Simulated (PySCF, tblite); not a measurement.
# GeH3Br: changes of charge

What do calculations give for the changes of charge of GeH3Br (`[GeH3][Br]`)?

Programs: tblite 0.8.0 and PySCF 2.14.0, with routines of our own; each step states its level. All values are computed. Atoms count from 0.

**Experimental background.**

The values concern the free molecule in the gas phase, which has $C_{3v}$ symmetry and therefore three $a_1$ and three doubly degenerate $e$ fundamentals. A reference work on vibrational spectroscopy gives all six. The Ge–H stretches are at $2116\ \mathrm{cm^{-1}}$ ($\nu_1$, $a_1$) and $2127.0\ \mathrm{cm^{-1}}$ ($\nu_4$, $e$) [1]. The GeH$_3$ deformations follow at $833\ \mathrm{cm^{-1}}$ ($\nu_2$, $a_1$) and $871.4\ \mathrm{cm^{-1}}$ ($\nu_5$, $e$), and the GeH$_3$ rock at $578.1\ \mathrm{cm^{-1}}$ ($\nu_6$, $e$) [1]. The Ge–Br stretch is the lowest, at $305\ \mathrm{cm^{-1}}$ ($\nu_3$, $a_1$) [1]. These are observed fundamentals, not harmonic wavenumbers. The difference matters most for the two Ge–H stretches, where anharmonicity places the fundamental below the harmonic value by some tens of $\mathrm{cm^{-1}}$, more than the separation between the two modes.

For the Ge–Br bond length, one reference work gives $2.297\ \mathrm{Å}$ [2], and another gives $2.299\ \mathrm{Å}$, from microwave and infrared spectroscopy [3]. The two compiled values differ by only $0.002\ \mathrm{Å}$. They serve to check a calculated bond length to about a hundredth of an ångström, but not to decide between methods whose results differ by a few thousandths.

Sources

[1] a printed reference work, on vibrational frequencies of small polyatomic molecules
[2] a printed reference work, on bond lengths, covalent radii and electronegativity differences
[3] a printed reference work, on gas-phase molecular structures, bond lengths and angles

This is context; the session makes no direct comparison.

## (1) The starting structure

5 atoms, charge 0, multiplicity 1; geometry from: start built from the parent or by distance geometry.

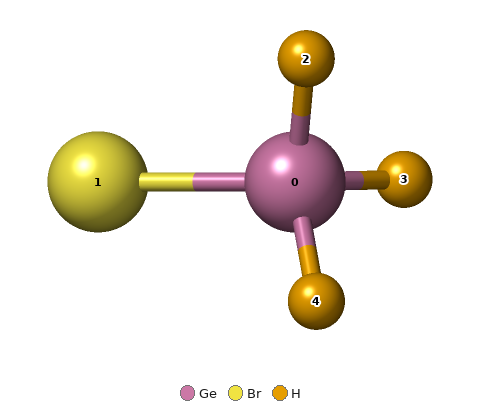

The starting geometry (germanium pink, bromine yellow, hydrogen amber).

## (2) Geometry optimisation with GFN2-xTB

What the job is given:

```
{"job": {"kind": "relax", "xc": "GFN2-xTB", "basis": "xTB"}, "charge": 0, "multiplicity": 1}
Ge    -0.126300    -0.007800    -0.012800
Br     2.165700    -0.080000     0.007900
H     -0.543700     1.452500    -0.329500
H     -0.749200    -0.365600     1.348000
H     -0.729200    -0.993400    -1.048000
```

Command:

```bash
OMP_NUM_THREADS=1 python redox_run.py task.json out
```

One launch serves the whole session: the jobs run in the order shown.

The log of the run:

```text
step      E/eV     max force
  0    -206.22872    0.619
  1    -206.24911    0.536
  2    -206.29679    0.410
  3    -206.30206    0.263
  4    -206.30610    0.163
  5    -206.30911    0.225
  6    -206.31104    0.232
  7    -206.31384    0.155
  8    -206.31482    0.083
  9    -206.31507    0.044
 10    -206.31516    0.039
 11    -206.31531    0.039
 12    -206.31551    0.046
 13    -206.31570    0.039
 14    -206.31578    0.019
 15    -206.31579    0.006
```

Along the way:

```
step  energy from step 0 (eV)  largest force (eV/Å)
   0                   0.0000                0.6186
   1                  -0.0204                0.5361
   2                  -0.0681                0.4104
   3                  -0.0733                0.2635
   4                  -0.0774                0.1635
   5                  -0.0804                0.2247
   6                  -0.0823                0.2325
   7                  -0.0851                0.1552
   8                  -0.0861                0.0833
   9                  -0.0863                0.0442
  10                  -0.0864                0.0391
  11                  -0.0866                0.0393
  12                  -0.0868                0.0464
  13                  -0.0870                0.0394
  14                  -0.0871                0.0192
  15                  -0.0871                0.0057
```

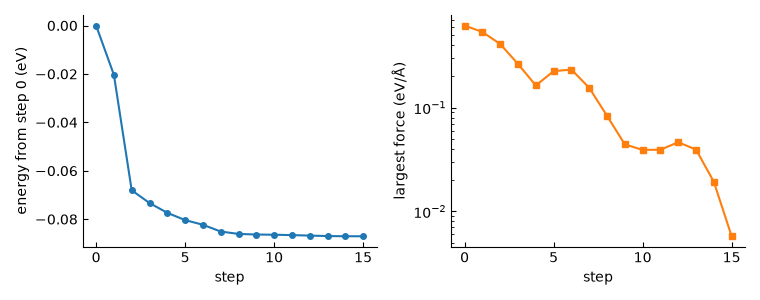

Energy and force, step by step.

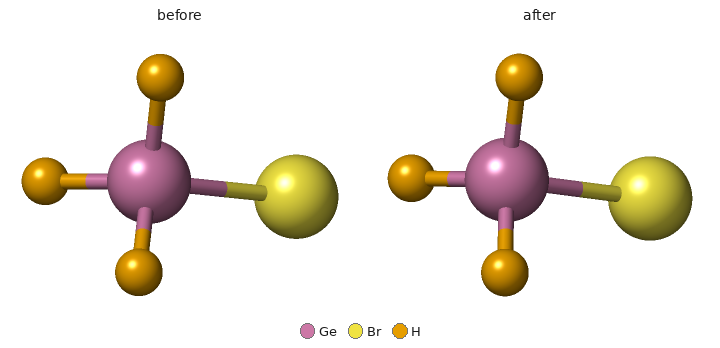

Before and after, at one scale.

Distances of close pairs at the start and the end, largest changes first:

| bond | before (Å) | after (Å) | change (Å) |
| --- | --- | --- | --- |
| Ge0–H4 | 1.551 | 1.498 | -0.053 |
| Ge0–H2 | 1.551 | 1.499 | -0.053 |
| Ge0–H3 | 1.539 | 1.498 | -0.040 |
| Ge0–Br1 | 2.293 | 2.258 | -0.035 |

The next job starts from the end point, and lists it.

## (3) Infrared spectrum with GFN2-xTB

What the job is given:

```
{"job": {"kind": "ir", "xc": "GFN2-xTB", "basis": "xTB"}, "charge": 0, "multiplicity": 1}
Ge    -0.180854     0.011332    -0.009098
Br     2.073708    -0.112801     0.023699
H     -0.544075     1.423893    -0.354129
H     -0.667904    -0.366205     1.356791
H     -0.663631    -0.950514    -1.051633
```

The log of the run:

```text
mode    cm-1     km/mol
  1     307.1      8.15
  2     533.7     77.55
  3     534.0     77.25
  4     755.5    633.68
  5     816.1    142.20
  6     816.8    142.77
  7    1944.1     53.37
  8    2033.4    350.69
  9    2034.9    350.98
ZPE 58.471  H(298)-E 71.152  G(298)-E -11.249 kJ/mol  S 276.37 J/(mol K)
```

The strongest bands and the atoms that carry them (share of the mass-weighted mode):

```csv
cm⁻¹,km/mol,atoms
534,77.5,"H4 52 %, H3 32 %, H2 12 %"
534,77.2,"H2 52 %, H3 32 %, H4 12 %"
756,633.7,"H3 33 %, H2 33 %, H4 32 %"
816,142.2,"H3 55 %, H2 25 %, H4 18 %"
817,142.8,"H4 48 %, H2 41 %, H3 10 %"
1944,53.4,"H2 34 %, H3 33 %, H4 32 %"
2033,350.7,"H2 64 %, H3 23 %, H4 12 %"
2035,351.0,"H4 55 %, H3 43 %"
```

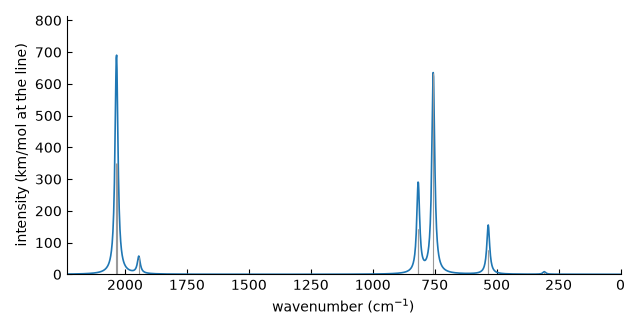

The infrared spectrum from these modes, unscaled. Lines are broadened to a width of 14 cm⁻¹ (Lorentzian).

## (4) Optimising the geometry at PBE0-D3(BJ)/def2-SVP

What the job is given:

```
{"job": {"xc": "PBE0", "basis": "def2-SVP", "d3": "d3bj", "grid": 1, "kind": "geom"}, "charge": 0, "multiplicity": 1}
Ge    -0.180854     0.011332    -0.009098
Br     2.073708    -0.112801     0.023699
H     -0.544075     1.423893    -0.354129
H     -0.667904    -0.366205     1.356791
H     -0.663631    -0.950514    -1.051633
```

The log of the run:

```text
step   0  E = -4651.85486933  max force = 0.017267
step   1  E = -4651.85684143  max force = 0.004206
step   2  E = -4651.85704677  max force = 0.000582
step   3  E = -4651.85704968  max force = 0.000106
optimisation converged
```

Wall time 16 s (1 thread of AMD EPYC, shared host).

Relaxation path:

```csv
step,energy from step 0 (eV),largest force component (eV/Å)
0,0.0000,0.8879
1,-0.0537,0.2163
2,-0.0593,0.0299
3,-0.0593,0.0055
```

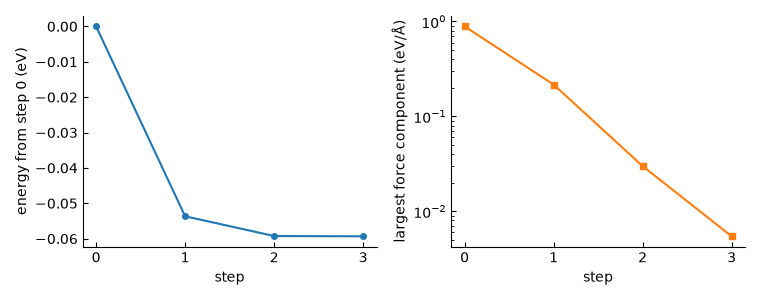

Energy and force, step by step.

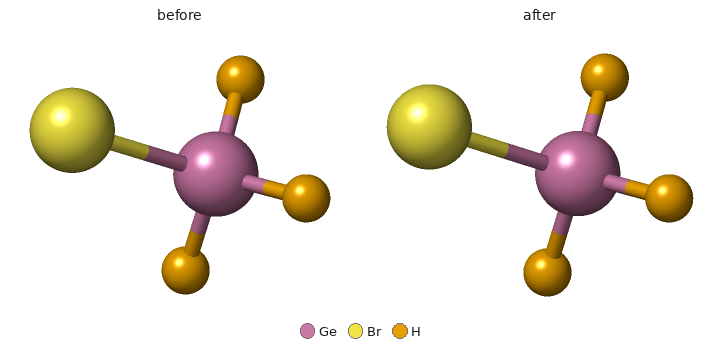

The geometry before (left) and after (right).

Distances of close pairs at the start and the end, largest changes first:

```csv
bond,before (Å),after (Å),change (Å)
Ge0–Br1,2.258,2.312,+0.054
Ge0–H4,1.498,1.534,+0.036
Ge0–H3,1.498,1.534,+0.036
Ge0–H2,1.499,1.534,+0.036
```

The end geometry stands in the next job.

```
                         at the end point                 value
  point group (found at 0.08 Å tolerance)                   C3v
rotational constants (GHz, main isotopes)  77.977, 2.347, 2.347
                        dipole moment (D)                  1.89
```

## (5) Harmonic vibrations (GeH3Br): PBE0-D3(BJ)/def2-SVP

What the job is given:

```
{"job": {"xc": "PBE0", "basis": "def2-SVP", "d3": "d3bj", "grid": 2, "kind": "hessian"}, "charge": 0, "multiplicity": 1}
Ge    -0.182933     0.015408    -0.011859
Br     2.122455    -0.147794     0.049464
H     -0.533697     1.465431    -0.370408
H     -0.703256    -0.360546     1.381475
H     -0.683367    -0.963662    -1.081753
```

The log of the run:

```text
coarse grid: 22168 points
cycle   1  E = -4651.8329812758  dE = -1.704e+00  |g| = 3.906e-01  |ddm| = 2.063e+00
cycle   2  E = -4651.8230913372  dE =  9.890e-03  |g| = 4.638e-01  |ddm| = 7.600e-01
cycle   3  E = -4651.8569447260  dE = -3.385e-02  |g| = 3.221e-02  |ddm| = 4.260e-01
cycle   4  E = -4651.8570441684  dE = -9.944e-05  |g| = 5.583e-03  |ddm| = 2.301e-02
cycle   5  E = -4651.8570484380  dE = -4.270e-06  |g| = 1.970e-03  |ddm| = 9.657e-03
final grid: 42232 points
cycle   6  E = -4651.8570065460  dE =  2.058e-07  |g| = 2.358e-03  |ddm| = 6.387e-03
cycle   7  E = -4651.8570060901  dE =  4.559e-07  |g| = 2.885e-03  |ddm| = 6.879e-03
cycle   8  E = -4651.8570079908  dE = -1.901e-06  |g| = 2.354e-04  |ddm| = 3.480e-03
cycle   9  E = -4651.8570079973  dE = -6.568e-09  |g| = 2.628e-05  |ddm| = 1.639e-04
cycle  10  E = -4651.8570079975  dE = -1.437e-10  |g| = 7.722e-07  |ddm| = 3.546e-05
cycle  11  E = -4651.8570079975  dE = -2.001e-11  |g| = 2.788e-07  |ddm| = 2.151e-06
converged SCF energy = -4651.8570079975

mode    cm-1
  1     310.6
  2     575.6
  3     576.1
  4     843.4
  5     873.4
  6     873.8
  7    2178.2
  8    2189.2
  9    2189.9
ZPE 63.463  H(298)-E 75.850  G(298)-E -6.296 kJ/mol  S 275.52 J/(mol K)
```

It took 60 s on 1 thread of AMD EPYC, shared host; peak memory 0.97 GiB.

Zero-point energy 63.46 kJ/mol (xTB gave 58.47).

## (6) Single point (GeH3Br): wB97X-D3(BJ)/ma-def2-TZVP

Geometry: PBE0-D3(BJ)/def2-SVP.

What the job is given:

```
{"job": {"kind": "sp", "xc": "wB97X", "basis": "ma-def2-TZVP", "d3": "d3bj", "grid": 2}, "charge": 0, "multiplicity": 1}
Ge    -0.182933     0.015408    -0.011859
Br     2.122455    -0.147794     0.049464
H     -0.533697     1.465431    -0.370408
H     -0.703256    -0.360546     1.381475
H     -0.683367    -0.963662    -1.081753
```

The log of the run:

```text
coarse grid: 22168 points
cycle   1  E = -4652.8208095603  dE = -1.738e+00  |g| = 6.905e-01  |ddm| = 1.706e+00
cycle   2  E = -4652.8348138600  dE = -1.400e-02  |g| = 6.937e-01  |ddm| = 6.279e-01
cycle   3  E = -4652.8723763295  dE = -3.756e-02  |g| = 4.467e-02  |ddm| = 2.753e-01
cycle   4  E = -4652.8726326888  dE = -2.564e-04  |g| = 8.349e-03  |ddm| = 3.292e-02
cycle   5  E = -4652.8726633225  dE = -3.063e-05  |g| = 2.102e-03  |ddm| = 1.436e-02
cycle   6  E = -4652.8726653237  dE = -2.001e-06  |g| = 7.691e-04  |ddm| = 4.055e-03
final grid: 42232 points
cycle   7  E = -4652.8726605147  dE = -1.819e-07  |g| = 6.105e-04  |ddm| = 1.258e-03
cycle   8  E = -4652.8726605486  dE = -3.387e-08  |g| = 5.303e-04  |ddm| = 7.050e-04
cycle   9  E = -4652.8726605714  dE = -2.288e-08  |g| = 5.604e-05  |ddm| = 2.446e-04
cycle  10  E = -4652.8726605733  dE = -1.817e-09  |g| = 3.613e-05  |ddm| = 1.092e-04
converged SCF energy = -4652.8726605733
```

It took 5.7 s on 1 thread of AMD EPYC, shared host.

## (7) Single point (GeH3Br+ (doublet)): wB97X-D3(BJ)/ma-def2-TZVP

Geometry: PBE0-D3(BJ)/def2-SVP, that of another charge or spin state.

What the job is given:

```
{"job": {"kind": "sp", "xc": "wB97X", "basis": "ma-def2-TZVP", "d3": "d3bj", "grid": 2}, "charge": 1, "multiplicity": 2}
Ge    -0.182933     0.015408    -0.011859
Br     2.122455    -0.147794     0.049464
H     -0.533697     1.465431    -0.370408
H     -0.703256    -0.360546     1.381475
H     -0.683367    -0.963662    -1.081753
```

The log of the run:

```text
final grid: 42232 points
cycle   1  E = -4652.4626829784  dE = -3.116e-02  |g| = 1.860e-01  |ddm| = 4.475e-01
cycle   2  E = -4652.4691175655  dE = -6.435e-03  |g| = 1.626e-01  |ddm| = 2.541e-01
cycle   3  E = -4652.4744569301  dE = -5.339e-03  |g| = 1.386e-02  |ddm| = 8.732e-02
cycle   4  E = -4652.4746817090  dE = -2.248e-04  |g| = 6.348e-03  |ddm| = 1.853e-02
cycle   5  E = -4652.4748066558  dE = -1.249e-04  |g| = 4.370e-03  |ddm| = 1.465e-02
cycle   6  E = -4652.4748764970  dE = -6.984e-05  |g| = 2.125e-03  |ddm| = 1.270e-02
cycle   7  E = -4652.4749047280  dE = -2.823e-05  |g| = 8.090e-04  |ddm| = 1.075e-02
cycle   8  E = -4652.4749077524  dE = -3.024e-06  |g| = 2.696e-04  |ddm| = 3.788e-03
cycle   9  E = -4652.4749079513  dE = -1.989e-07  |g| = 9.047e-05  |ddm| = 9.420e-04
cycle  10  E = -4652.4749079678  dE = -1.647e-08  |g| = 2.554e-05  |ddm| = 3.022e-04
cycle  11  E = -4652.4749079686  dE = -8.367e-10  |g| = 7.576e-06  |ddm| = 5.447e-05
converged SCF energy = -4652.4749079686
```

Run time: 10 s. Hardware: 1 thread of AMD EPYC, shared host.

## (8) Geometry optimisation with GFN2-xTB

This step treats GeH3Br+ (doublet), labelled `[GeH3][Br+]` (the label fixes atoms and charge, not where charge and spin sit).

What the job is given:

```
{"job": {"kind": "relax", "xc": "GFN2-xTB", "basis": "xTB"}, "charge": 1, "multiplicity": 2}
Ge    -0.166700     0.009300    -0.017100
Br     2.111700    -0.139100     0.026400
H     -0.516200     1.457800    -0.367200
H     -0.705700    -0.345900     1.360900
H     -0.686600    -0.967500    -1.070400
```

The log of the run:

```text
step      E/eV     max force
  0    -191.19492    0.718
  1    -191.20385    0.550
  2    -191.21831    0.145
  3    -191.22027    0.146
  4    -191.22301    0.204
  5    -191.22539    0.209
  6    -191.22730    0.158
  7    -191.22836    0.080
  8    -191.22880    0.068
  9    -191.22913    0.051
 10    -191.22936    0.036
 11    -191.22943    0.021
 12    -191.22944    0.011
 13    -191.22945    0.010
```

The steps of the relaxation:

```
step  energy from step 0 (eV)  largest force (eV/Å)
   0                   0.0000                0.7180
   1                  -0.0089                0.5497
   2                  -0.0234                0.1448
   3                  -0.0254                0.1461
   4                  -0.0281                0.2041
   5                  -0.0305                0.2091
   6                  -0.0324                0.1581
   7                  -0.0334                0.0801
   8                  -0.0339                0.0678
   9                  -0.0342                0.0508
  10                  -0.0344                0.0364
  11                  -0.0345                0.0212
  12                  -0.0345                0.0114
  13                  -0.0345                0.0100
```

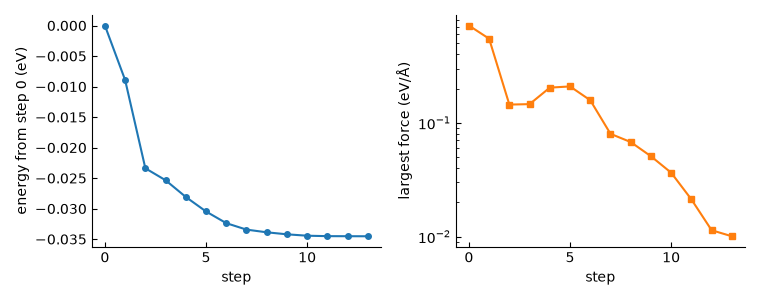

Energy and largest force along the relaxation.

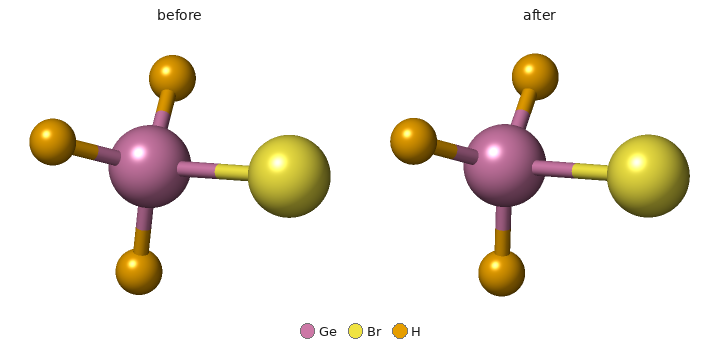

The geometry before (left) and after (right).

Close pairs (by a distance rule), those that changed most:

```csv
bond,before (Å),after (Å),change (Å)
Ge0–Br1,2.284,2.359,+0.075
Ge0–H2,1.531,1.521,-0.009
Ge0–H4,1.528,1.521,-0.007
Ge0–H3,1.522,1.522,+0.000
```

The next job starts from the end point, and lists it.

## (9) Vibrational analysis with GFN2-xTB

What the job is given:

```
{"job": {"kind": "ir", "xc": "GFN2-xTB", "basis": "xTB"}, "charge": 1, "multiplicity": 2}
Ge    -0.253287     0.019781    -0.020865
Br     2.099365    -0.143514     0.030611
H     -0.487942     1.479773    -0.378974
H     -0.668117    -0.358190     1.393883
H     -0.653572    -0.983308    -1.092106
```

The log of the run:

```text
mode    cm-1     km/mol
  1     211.5      0.50
  2     331.4      2.89
  3     333.7      2.38
  4     549.1     15.56
  5     555.1     15.51
  6     616.8     14.14
  7    1785.0    113.00
  8    1833.9      1.95
  9    1838.6      1.79
ZPE 48.181  H(298)-E 62.918  G(298)-E -25.067 kJ/mol  S 295.10 J/(mol K)
```

Which atoms move in the most intense modes:

```
cm⁻¹  km/mol                      atoms
 331     2.9  H2 33 %, H4 31 %, H3 31 %
 334     2.4  H3 34 %, H4 32 %, H2 30 %
 549    15.6  H2 34 %, H3 33 %, H4 32 %
 555    15.5  H3 34 %, H4 34 %, H2 32 %
 617    14.1  H4 34 %, H2 33 %, H3 31 %
1785   113.0  H3 37 %, H2 33 %, H4 31 %
1834     1.9           H3 59 %, H2 33 %
1839     1.8           H4 62 %, H2 33 %
```

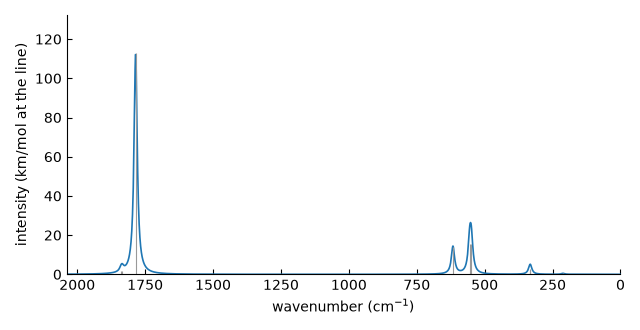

The infrared spectrum from these modes, unscaled. Lines are broadened to a width of 14 cm⁻¹ (Lorentzian).

## (10) Optimising the geometry at PBE0-D3(BJ)/def2-SVP

This step treats GeH₃Br+ (doublet), labelled `[GeH3][Br+]` (the label fixes atoms and charge, not where charge and spin sit).

What the job is given:

```
{"job": {"xc": "PBE0", "basis": "def2-SVP", "d3": "d3bj", "grid": 1, "kind": "geom"}, "charge": 1, "multiplicity": 2}
Ge    -0.253287     0.019781    -0.020865
Br     2.099365    -0.143514     0.030611
H     -0.487942     1.479773    -0.378974
H     -0.668117    -0.358190     1.393883
H     -0.653572    -0.983308    -1.092106
```

The log of the run:

```text
step   0  E = -4651.47087050  max force = 0.019214
step   1  E = -4651.47287193  max force = 0.012134
step   2  E = -4651.47388032  max force = 0.004024
step   3  E = -4651.47399536  max force = 0.001471
step   4  E = -4651.47409385  max force = 0.001573
step   5  E = -4651.47410123  max force = 0.001569
step   6  E = -4651.47411757  max force = 0.000321
step   7  E = -4651.47411697  max force = 0.000130
optimisation converged
```

Run time: 61 s. Hardware: 1 thread of AMD EPYC, shared host.

Step by step:

```csv
step,energy from step 0 (eV),largest force component (eV/Å)
0,0.0000,0.9880
1,-0.0545,0.6240
2,-0.0819,0.2069
3,-0.0850,0.0756
4,-0.0877,0.0809
5,-0.0879,0.0807
6,-0.0884,0.0165
7,-0.0883,0.0067
```

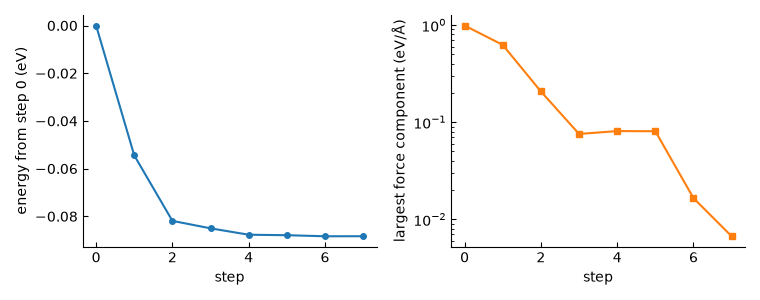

Energy and force, step by step.

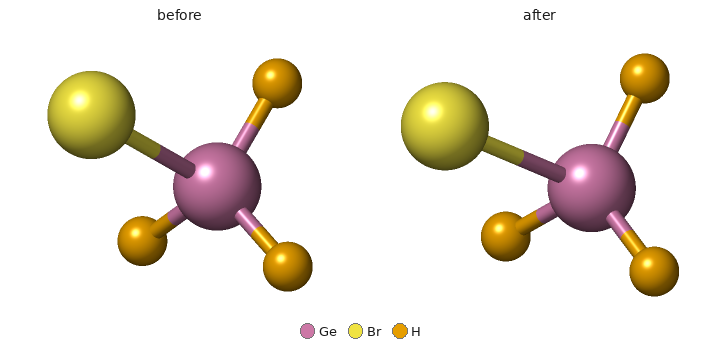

Before and after, at one scale.

Close pairs (by a distance rule), those that changed most:

```csv
bond,before (Å),after (Å),change (Å)
Ge0–Br1,2.359,2.456,+0.097
Ge0–H3,1.522,1.543,+0.021
Ge0–H4,1.521,1.523,+0.002
Ge0–H2,1.521,1.524,+0.002
```

The next job starts from the end point, and lists it.

```csv
at the end point,value
point group (found at 0.08 Å tolerance),Cs
"rotational constants (GHz, main isotopes)","73.502, 2.104, 2.103"
⟨S²⟩,0.753
```

(Part 1 of 2 ends here.)
